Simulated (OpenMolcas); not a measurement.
# One shape, several levels: AlCl3 (aluminium trichloride (monomer))

We compute a comparison of 6 runs (B3LYP/6-31G*, BLYP/6-311+G**, M06-2X/6-311+G**, TPSS/6-311+G**, r2SCAN/6-311+G**, CCSD(T)/6-311+G**) of AlCl3 (aluminium trichloride (monomer)). 

Program for the calculation: OpenMolcas 26.06.

1 further run of the same task is left out (set aside as unsound or not needed).

**Experimental background.**

The AlCl₃ monomer is a planar molecule of D₃h symmetry, in which three equivalent polar Al–Cl bonds surround an aluminium atom that is short of an electron pair and therefore readily forms the chlorine-bridged dimer Al₂Cl₆.

For the length of these bonds, one reference work gives 2.063 Å from gas electron diffraction [5] and another gives 206.8 pm (2.068 Å) [4], a difference of 0.005 Å. The electron-diffraction distance is averaged over thermal vibration and so exceeds the equilibrium distance of a static calculation, by roughly 0.01 Å.

The valence orbitals appear in the gas-phase photoelectron spectrum, for which a reference work lists six bands. The first four, at 12.01, 12.47, 12.73 and 13.33 eV, are assigned to chlorine π orbitals, and the last two, at 14.04 and 15.97 eV, to σ-bonding orbitals [3]. This count matches the symmetry: in D₃h the six chlorine π orbitals form four levels, two of them doubly degenerate, and the three σ-bonding orbitals form two levels, one of them doubly degenerate. The π bands span 1.32 eV, and the two σ bands lie 1.93 eV apart.

The enthalpy of formation of the gaseous monomer from the elements is given in compilations as −584.50 kJ/mol [1] and −583.2 kJ/mol [2], which differ by 1.3 kJ/mol. Both refer to one mole of AlCl₃ units as separate molecules, so the energy released on dimerisation is not included.

Sources

[1] a printed reference work, on thermochemical data of aluminium and boron compounds
[2] a printed reference work, on standard thermodynamic data of inorganic compounds
[3] a printed reference work, on photoelectron spectra of gaseous metal halides and oxides
[4] a printed reference work, on bond lengths and angles of period 3 molecules
[5] a printed reference work, on gas-phase structures of small inorganic molecules

The runs below aren't set against these values.

**1. The structure to begin with**

The species is AlCl3 (4 atoms), meant as a singlet with charge 0. SMILES: `Cl[Al](Cl)Cl`. The coordinates come from a PBE0-D4/def2-TZVP relaxation.

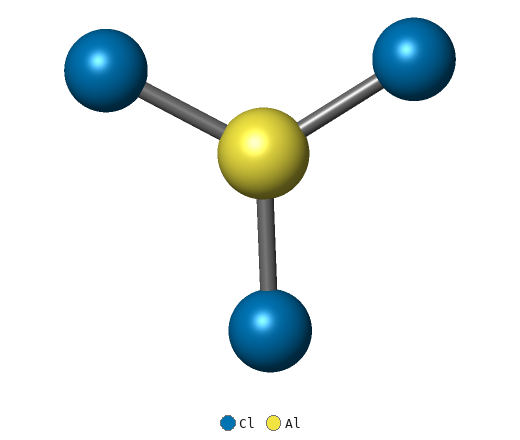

The structure, seen from a chosen angle (chlorine blue, aluminium yellow).

**2. Energy and forces at B3LYP/6-31G(d) (spherical functions) (run 1)**

Contents of run.input:

```
* AlCl3 Kohn-Sham DFT

&GATEWAY
 BASLIB=$CurrDir
 COORD
 4
 angstrom
 Cl      -1.135050      -0.108440       1.726210
 Al       0.000010       0.000000      -0.000020
 Cl       1.741960      -1.104030      -0.163630
 Cl      -0.606920       1.212480      -1.562570
 BASIS=6-31Gs
 GROUP=NoSym

&SEWARD
 GRIDINPUT
 Grid=UltraFine
 End of Grid

&SCF
 KSDFT=B3LYP
 THRESHOLDS=1e-10 1e-07 1e-07 1e-05
 PRORBITALS=1

&ALASKA
```

The basis set 6-31G* is read from a file made from the Basis Set Exchange's data (not shown).

Command:

```sh
$ export MOLCAS_MEM=1860
$ pymolcas run.input > run.log
```

What it wrote:

```text
--- Start Module: gateway ---
[...]
--- Stop Module: gateway /rc=_RC_ALL_IS_WELL_ ---
[...]
      Basis functions           72
[...]
--- Start Module: scf ---
[...]
       Convergence after  10 Iterations
[...]
::    Total KS-DFT energy                           -1623.2217037001
[...]
      Total spin, S                                     0.0000000000
[...]
      Total electronic charge=   64.000000
      Total            charge=   -0.000000
[...]
      Dipole Moment (debye):
      Origin of the operator (angstrom)=   -0.0000    0.0000   -0.0000
                   X=  5.5495E-05               Y= -1.3494E-05               Z= -1.0069E-04           Total=  1.1576E-04
      Quadrupole Moment (debye*angstrom):
[...]
--- Stop Module: scf /rc=_RC_ALL_IS_WELL_ ---
[...]
--- Start Module: alaska ---
[...]
 *              Molecular gradients               *
 **************************************************
  Irreducible representation: a
 ------------------------------------------------------------------------------------------
                              X                       Y                       Z
 ------------------------------------------------------------------------------------------
  CL1               3.87684669208355E-03    3.70115687109207E-04   -5.89524011062537E-03
  AL2              -2.81890070056646E-06    2.80723826798545E-06   -2.37051825102154E-06
  CL3              -5.94656875038524E-03    3.76661534988898E-03    5.63195888550361E-04
  CL4               2.07254095900034E-03   -4.13953827522917E-03    5.33441474027541E-03
 ------------------------------------------------------------------------------------------
--- Stop Module: alaska /rc=_RC_ALL_IS_WELL_ ---
[...]
```

Run time: 9.3 s. Hardware: 1 thread of Intel Xeon 6975P-C (Granite Rapids), shared host; peak memory 0.42 GiB.

**3. Energy and gradient at BLYP/6-311+G(d,p) (run 2)**

Contents of coord.xyz:

```xyz
4

Cl    -1.135050    -0.108440     1.726210
Al     0.000010     0.000000    -0.000020
Cl     1.741960    -1.104030    -0.163630
Cl    -0.606920     1.212480    -1.562570
```

Contents of mol.input:

```
* AlCl3 Kohn-Sham DFT

&GATEWAY
 BasLib = $CurrDir
 Coord = coord.xyz
 Basis = 6-311pGss
 Group = NoSym

&SEWARD
 GridInput
 Grid=UltraFine
 End of Grid

&SCF
 KSDFT = BLYP
 Thresholds = 1e-10 1e-07 1e-07 1e-05
 PrOrbitals = 1 1

&ALASKA
```

The basis set 6-311+G** is read from a file made from the Basis Set Exchange's data (not shown).

Command:

```sh
$ export MOLCAS_MEM=1860
$ pymolcas mol.input > mol.log
```

What it wrote:

```text
--- Start Module: gateway ---
[...]
--- Stop Module: gateway /rc=_RC_ALL_IS_WELL_ ---
[...]
      Basis functions          120
[...]
--- Start Module: scf ---
[...]
       Convergence after  12 Iterations
[...]
::    Total KS-DFT energy                           -1623.2732914195
[...]
      Total spin, S                                     0.0000000000
[...]
      Total electronic charge=   64.000000
      Total            charge=   -0.000000
[...]
      Dipole Moment (debye):
      Origin of the operator (angstrom)=   -0.0000    0.0000   -0.0000
                   X=  5.5324E-05               Y= -1.4489E-05               Z= -9.5665E-05           Total=  1.1146E-04
      Quadrupole Moment (debye*angstrom):
[...]
--- Stop Module: scf /rc=_RC_ALL_IS_WELL_ ---
[...]
--- Start Module: alaska ---
[...]
 *              Molecular gradients               *
 **************************************************
  Irreducible representation: a
 ------------------------------------------------------------------------------------------
                              X                       Y                       Z
 ------------------------------------------------------------------------------------------
  CL1               6.27005600560437E-03    5.98328454458619E-04   -9.53407656009730E-03
  AL2              -3.53410706260013E-06    3.61873429166780E-06   -2.88711700964907E-06
  CL3              -9.61922123162395E-03    6.09345306136078E-03    9.09797055835604E-04
  CL4               3.35269933309412E-03   -6.69540025006299E-03    8.62716662122054E-03
 ------------------------------------------------------------------------------------------
--- Stop Module: alaska /rc=_RC_ALL_IS_WELL_ ---
[...]
```

It took 22 s on 1 thread of Intel Xeon 6975P-C (Granite Rapids), shared host; peak memory 0.76 GiB.

Run 3 isn't shown in full; the table further down has it.

**4. Energy and forces at TPSS/6-311+G(d,p) (run 4)**

coord.xyz is that of step 3.

Contents of test.inp:

```
* AlCl3 Kohn-Sham DFT
&GATEWAY
BASLIB=$CurrDir
COORD=coord.xyz
BASIS=6-311pGss
GROUP=NoSym
&SEWARD
GRIDINPUT
Grid=UltraFine
End of Grid
&SCF
KSDFT=2
1.0 MGGA_X_TPSS
1.0 MGGA_C_TPSS
THRESHOLDS=1e-10 1e-07 1e-07 1e-05
PRORBITALS=1 1
&ALASKA
```

The basis set 6-311+G** is read from a file made from the Basis Set Exchange's data (not shown).

Command:

```sh
$ export MOLCAS_MEM=1860
$ pymolcas test.inp > test.log
```

What it wrote:

```text
--- Start Module: gateway ---
[...]
--- Stop Module: gateway /rc=_RC_ALL_IS_WELL_ ---
[...]
      Basis functions          120
[...]
--- Start Module: scf ---
[...]
       Convergence after  13 Iterations
[...]
::    Total KS-DFT energy                           -1623.3544174723
[...]
      Total spin, S                                     0.0000000000
[...]
      Total electronic charge=   64.000000
      Total            charge=   -0.000000
[...]
      Dipole Moment (debye):
      Origin of the operator (angstrom)=   -0.0000    0.0000   -0.0000
                   X=  6.0501E-05               Y= -1.7713E-05               Z= -9.8714E-05           Total=  1.1713E-04
      Quadrupole Moment (debye*angstrom):
[...]
--- Stop Module: scf /rc=_RC_ALL_IS_WELL_ ---
[...]
--- Start Module: alaska ---
[...]
 *              Molecular gradients               *
 **************************************************
  Irreducible representation: a
 ------------------------------------------------------------------------------------------
                              X                       Y                       Z
 ------------------------------------------------------------------------------------------
  CL1               3.39030793253414E-03    3.20533067043272E-04   -5.14925476655392E-03
  AL2              -7.97260922868743E-06    1.83030508768159E-05   -2.57714089497608E-05
  CL3              -5.20951623474986E-03    3.29266952525131E-03    5.07273558934429E-04
  CL4               1.82718091148715E-03   -3.63150564311354E-03    4.66775261658015E-03
 ------------------------------------------------------------------------------------------
--- Stop Module: alaska /rc=_RC_ALL_IS_WELL_ ---
[...]
```

Wall time 27 s (1 thread of Intel Xeon 6975P-C (Granite Rapids), shared host); peak memory 0.76 GiB.

Run 5 isn't shown in full; the table further down has it.

**5. The energy at CCSD(T)/6-311+G(d,p) (Cholesky decomposition) (run 6)**

Contents of job.inp:

```
* AlCl3 CCSD(T)

&GATEWAY
  BASLIB=$CurrDir
  COORD
  4
  bohr
  Cl    -2.14493364    -0.20492190     3.26206413
  Al     0.00001890     0.00000000    -0.00003779
  Cl     3.29182732    -2.08631433    -0.30921589
  Cl    -1.14691258     2.29125513    -2.95282935
  BASIS=6-311pGss
  GROUP=NoSym

&SEWARD
  HIGH

&SCF
  THRESHOLDS=1e-10 1e-07 1e-07 1e-05
  PRORBITALS=1 2

&CHCC
  FROZEN=20
  THRESHOLD=1e-08
  MAXITERATIONS=80

&CHT3
  FROZEN=20
```

The basis set 6-311+G** is read from a file made from the Basis Set Exchange's data (not shown).

Command:

```sh
$ export MOLCAS_MEM=1860
$ pymolcas job.inp > job.log
```

What it wrote:

```text
--- Start Module: gateway ---
[...]
--- Stop Module: gateway /rc=_RC_ALL_IS_WELL_ ---
[...]
      Basis functions          120
[...]
       Convergence after  13 Iterations
[...]
::    Total SCF energy                              -1620.6719122338
[...]
      Total spin, S                                     0.0000000000
[...]
      Total electronic charge=   64.000000
      Total            charge=   -0.000000
[...]
      Dipole Moment (debye):
      Origin of the operator (angstrom)=   -0.0000    0.0000   -0.0000
                   X=  6.8260E-05               Y= -1.7586E-05               Z= -1.2351E-04           Total=  1.4221E-04
      Quadrupole Moment (debye*angstrom):
[...]
--- Start Module: chcc ---
[...]
--- Stop Module: chcc /rc=_RC_ALL_IS_WELL_ ---
[...]
--- Start Module: cht3 ---
[...]
--- Stop Module: cht3 /rc=_RC_ALL_IS_WELL_ ---
[...]
```

Wall time 2.9 min (1 thread of Intel Xeon 6975P-C (Granite Rapids), shared host); peak memory 0.21 GiB.

**6. The series**

| run | level | integral approximation | task | energy (Eh) | dipole moment (D) of the reference | HOMO energy (eV) | LUMO energy (eV) | wall time |
| --- | --- | --- | --- | --- | --- | --- | --- | --- |
| 1 | B3LYP/6-31G* (spherical functions) | none | gradient | -1623.221704 | 0.00 | -9.06 | -1.64 | 9.3 s |
| 2 | BLYP/6-311+G** | none | gradient | -1623.273291 | 0.00 | -7.89 | -2.37 | 22 s |
| 3 | M06-2X/6-311+G** | none | gradient | -1623.220651 | 0.00 | -10.80 | -1.17 | 26 s |
| 4 | TPSS/6-311+G** | none | gradient | -1623.354417 | 0.00 | -8.17 | -2.25 | 27 s |
| 5 | r2SCAN/6-311+G** | none | gradient | -1623.160091 | 0.00 | -8.42 | -2.03 | 26 s |
| 6 | CCSD(T)/6-311+G** (Cholesky decomposition) | CD high | energy | -1621.179857 | 0.00 | -12.75 | 0.69 | 2.9 min |

**7. Results**

| quantity | value |
| --- | --- |
| run 6: total energy | -1621.17986 Eh |
| run 6: dipole moment (mean-field density) | 0.00 D |
| run 6: HOMO energy (Hartree–Fock orbitals) | -12.75 eV |
| run 6: LUMO energy (Hartree–Fock orbitals) | 0.69 eV |
| run 6: HOMO–LUMO gap (Hartree–Fock orbitals) | 13.44 eV |
| run 6: correlation energy (20 core orbitals frozen) | -507.9 mEh |
| run 6: (T) correction | -12.94 mEh |

What this shows: Over runs 1, 2, 3, 4, 5 the HOMO–LUMO gap runs from 5.51 eV (BLYP/6-311+G**) to 9.63 eV (M06-2X/6-311+G**). Totals of different functionals can't be ranked against each other. All runs together took 4.8 min, the longest 2.9 min.
